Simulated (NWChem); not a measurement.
# PF3 (SMILES FP(F)F): N12/MINI (esp resp)

What is the vertical singlet–triplet gap of PF3 at N12/MINI (esp resp)? 

Program for the calculation: NWChem 7.3.0.

3 further runs of the same task are left out: 1 that didn't finish, 2 set aside as unsound or not needed.

**What is known from experiment.**

These values describe the free PF₃ molecule in the gas phase, a pyramidal symmetric top, and all come from reference works. The rotational constant for the axes perpendicular to the symmetry axis (A = B) is 7819.9 MHz, compiled from rotational spectroscopy [5]. Another compilation gives 0.260847 cm⁻¹ [4], which on conversion agrees to about 0.1 MHz.

All four fundamentals appear in two compilations each. The symmetric stretch ν₁ (A₁) is put at 893.2 cm⁻¹ [2] and 892 cm⁻¹ [3], and the symmetric bend ν₂ (A₁) at 486.5 cm⁻¹ [2] and 487 cm⁻¹ [3]. The degenerate stretch ν₃ (E) is put at 858.4 cm⁻¹ [2] and 860 cm⁻¹ [1], and the degenerate bend ν₄ (E) at 345.6 cm⁻¹ [2] and 344 cm⁻¹ [1]. Within each pair the difference is below 2 cm⁻¹. Because these are observed fundamentals, harmonic wavenumbers calculated for the static molecule should lie higher, by roughly 10 cm⁻¹ for the stretches.

The dipole moment is given as 1.03 D [9] and 1.0 D [7]. For the geometry, one work gives a P–F length of 157 pm and an F–P–F angle of 97.7° [6]. Another gives a length of 1.56 Å, from gas electron diffraction or microwave work [8].

The first ionisation energy is 12.30 eV [13]. This matches the vertical energy usually reported for PF₃; the adiabatic energy is lower. The electron affinity is given as −1 eV [13], the negative sign meaning that the anion lies above the neutral molecule and a free electron.

The enthalpy of formation is less settled. The standard value for the gas is given as −958.4 kJ/mol [10], whereas other compilations have about −919 kJ/mol. A value of −944.8 kJ/mol, derived from the reaction of CaF₂ with PCl₃ [12], is 13.6 kJ/mol less negative than the first. An older value for the ideal gas, formed from the elements at 0 K, is −224.0 ± 0.9 kcal/mol [11]. Any comparison must use the same reference form of phosphorus, since red phosphorus lies below white by roughly 18 kJ/mol per mole of atoms.

Three geometric values are doubtful. A P–F length of 1.54 Å [7] is an old value and is short against the usual 1.57 Å. The accompanying F–P–F angle of 104° [7] is also old and is clearly too wide, the usual angle being about 97.8°. An angle of 96.9°, from gas electron diffraction or microwave work [8], is much closer but still slightly low, and later gas-phase work favours the larger angle.

Sources

[1] a printed reference work, on vibrational frequencies and rotational constants of small molecules
[2] a printed reference work, on vibrational frequencies of pyramidal inorganic molecules and ions
[3] a printed reference work, on rotational constants, vibrational frequencies and rotation barriers of molecules
[4] a printed reference work, on rotational constants and geometries of four-atomic molecules
[5] a printed reference work, on rotational energy levels of symmetric rotor molecules
[6] a printed reference work, on bonding and geometry of period 3 fluorides
[7] a printed reference work, on dipole moments and bond data of small molecules
[8] a printed reference work, on shapes of AB3 molecules and bond angles
[9] a printed reference work, on dielectric and dipole properties of inorganic substances
[10] a printed reference work, on standard thermodynamic properties of inorganic substances
[11] a printed reference work, on enthalpies of formation of small gas molecules
[12] a printed reference work, on thermochemistry and electrode potentials of phosphorus compounds
[13] a printed reference work, on absolute electronegativity and hardness of atoms and ligands

This is context; the session makes no direct comparison.

## (1) The structure to begin with

The species is PF3 (4 atoms), meant as a singlet with charge 0. SMILES: `FP(F)F`. Geometry: relaxed at GFN2-xTB.

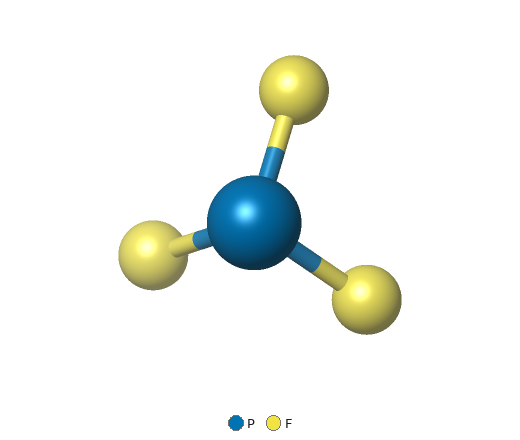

The structure, seen from a chosen angle (phosphorus blue, fluorine yellow).

## (2) A single-point energy at N12/MINI (esp resp)

The input, m1.nw:

```
start m1
title "F3P"
memory total 2200 mb
charge 0
geometry noautosym nocenter
zmatrix
  P
  F 1 r2
  F 1 r3 2 a3
  F 1 r4 2 a4 3 d4
variables
  r2 1.596852
  r3 1.597902
  a3 93.97142
  r4 1.598225
  a4 93.94021
  d4 94.24566
end
end
basis spherical bse
* library MINI
end
dft
xc n12
grid medium
mulliken
print low
end
esp
restrain
recalculate
end
task dft
task esp
```

Run with:

```
$ nwchem m1.nw > m1.out
```

What it wrote, shortened:

```text
[...]
 d= 0,ls=0.0,diis     1   -636.9491171317 -8.26D+02  9.14D-02  5.01D-01     0.2
[...]
 d= 0,ls=0.0,diis     7   -637.0677550613 -2.77D-10  6.66D-07  7.44D-11     1.0
         Total DFT energy =     -637.067755061299
      One electron energy =    -1261.514335273106
           Coulomb energy =      489.980867318267
    Exchange-Corr. energy =      -54.724587212452
 Nuclear repulsion energy =      189.190300105992
[...]
      Total Density - Mulliken Population Analysis
     ---------------------------------------------
    Atom       Charge   Shell Charges
 -----------   ------   -------------------------------------------------------
    1 P   15    13.79   2.00  2.00  1.69  5.96  2.15
    2 F    9     9.40   2.00  1.97  5.43
    3 F    9     9.40   2.00  1.97  5.43
    4 F    9     9.40   2.00  1.97  5.43
[...]
 Dipole moment                                  0.802488    0.800401    0.800401
 Quadrupole moment Qxx                         -0.025366   -0.025388   -0.025388
                   Qyy                          0.213811    0.213315    0.213315
                   Qzz                         -0.188445   -0.187927   -0.187927
[...]
```

It took 1.7 s on 1 thread of AMD EPYC 7B13 (Zen 3), shared host; peak memory 0.11 GiB.

## (3) The triplet

The input, input.nw:

```
start input
memory stack 880 mb heap 220 mb global 1100 mb

geometry noautosym nocenter
zmatrix
  P
  F 1 r2
  F 1 r3 2 a3
  F 1 r4 2 a4 3 d4
variables
  r2 1.596852
  r3 1.597902
  a3 93.97142
  r4 1.598225
  a4 93.94021
  d4 94.24566
end
end

basis spherical bse
* library MINI
end

dft
xc n12
mult 3
grid medium
maxiter 150
mulliken
noprint "final vectors analysis"
end

esp
restrain
recalculate
end

task dft energy
task esp
```

Run with:

```
$ nwchem input.nw > input.out
```

What it wrote, shortened:

```text
[...]
          Wavefunction type:  spin polarized.
          No. of atoms     :     4
          No. of electrons :    42
[...]
          Charge           :     0
          Spin multiplicity:     3
[...]
          AO basis - number of functions:    24
[...]
              XC Information
              --------------
                          N12 Method XC Functional
                           N12 Exchange Functional  1.000
                         N12 Correlation Potential  1.000
[...]
 d= 0,ls=0.0,diis     1   -636.6921183861 -8.26D+02  1.19D-01  9.27D-02     0.3
[...]
 d= 0,ls=0.5,diis    50   -636.8353048739 -3.49D-08  9.29D-06  1.24D-08     8.4
[...]
         Total DFT energy =     -636.835304902297
      One electron energy =    -1261.151853039773
           Coulomb energy =      489.804662333802
    Exchange-Corr. energy =      -54.678414302319
 Nuclear repulsion energy =      189.190300105992
[...]
      Total Density - Mulliken Population Analysis
     ---------------------------------------------
    Atom       Charge   Shell Charges
 -----------   ------   -------------------------------------------------------
    1 P   15    14.02   2.00  2.00  1.45  5.96  2.61
    2 F    9     9.31   2.00  1.97  5.34
    3 F    9     9.33   2.00  1.97  5.35
    4 F    9     9.35   2.00  1.97  5.37
[...]
      <S2> =      2.0007 (Exact =     2.0000)
[...]
 Dipole moment                                  0.734143    0.732095    0.732095
 Quadrupole moment Qxx                         -0.037406   -0.037349   -0.037349
                   Qyy                          0.060572    0.059769    0.059769
                   Qzz                         -0.023166   -0.022419   -0.022419
[...]
```

Run time: 9.3 s. Hardware: 1 thread of AMD EPYC 7B13 (Zen 3), shared host; peak memory 0.11 GiB.

## (4) What came out

At N12/MINI (esp resp):

```
                                        quantity          value
                           singlet: total energy  -637.06776 Eh
                           triplet: total energy  -636.83530 Eh
                          triplet: dipole moment         1.63 D
                                   triplet: ⟨S²⟩          2.001
vertical energy of the triplet above the singlet       6.325 eV
```

**Reading.** At this shape the triplet lies 6.33 eV (146 kcal/mol) above the singlet. In a minimal basis such a difference can be off by several eV, whatever the method. Mulliken charges (triplet) run from -0.35 on F4 to +0.98 on P1.
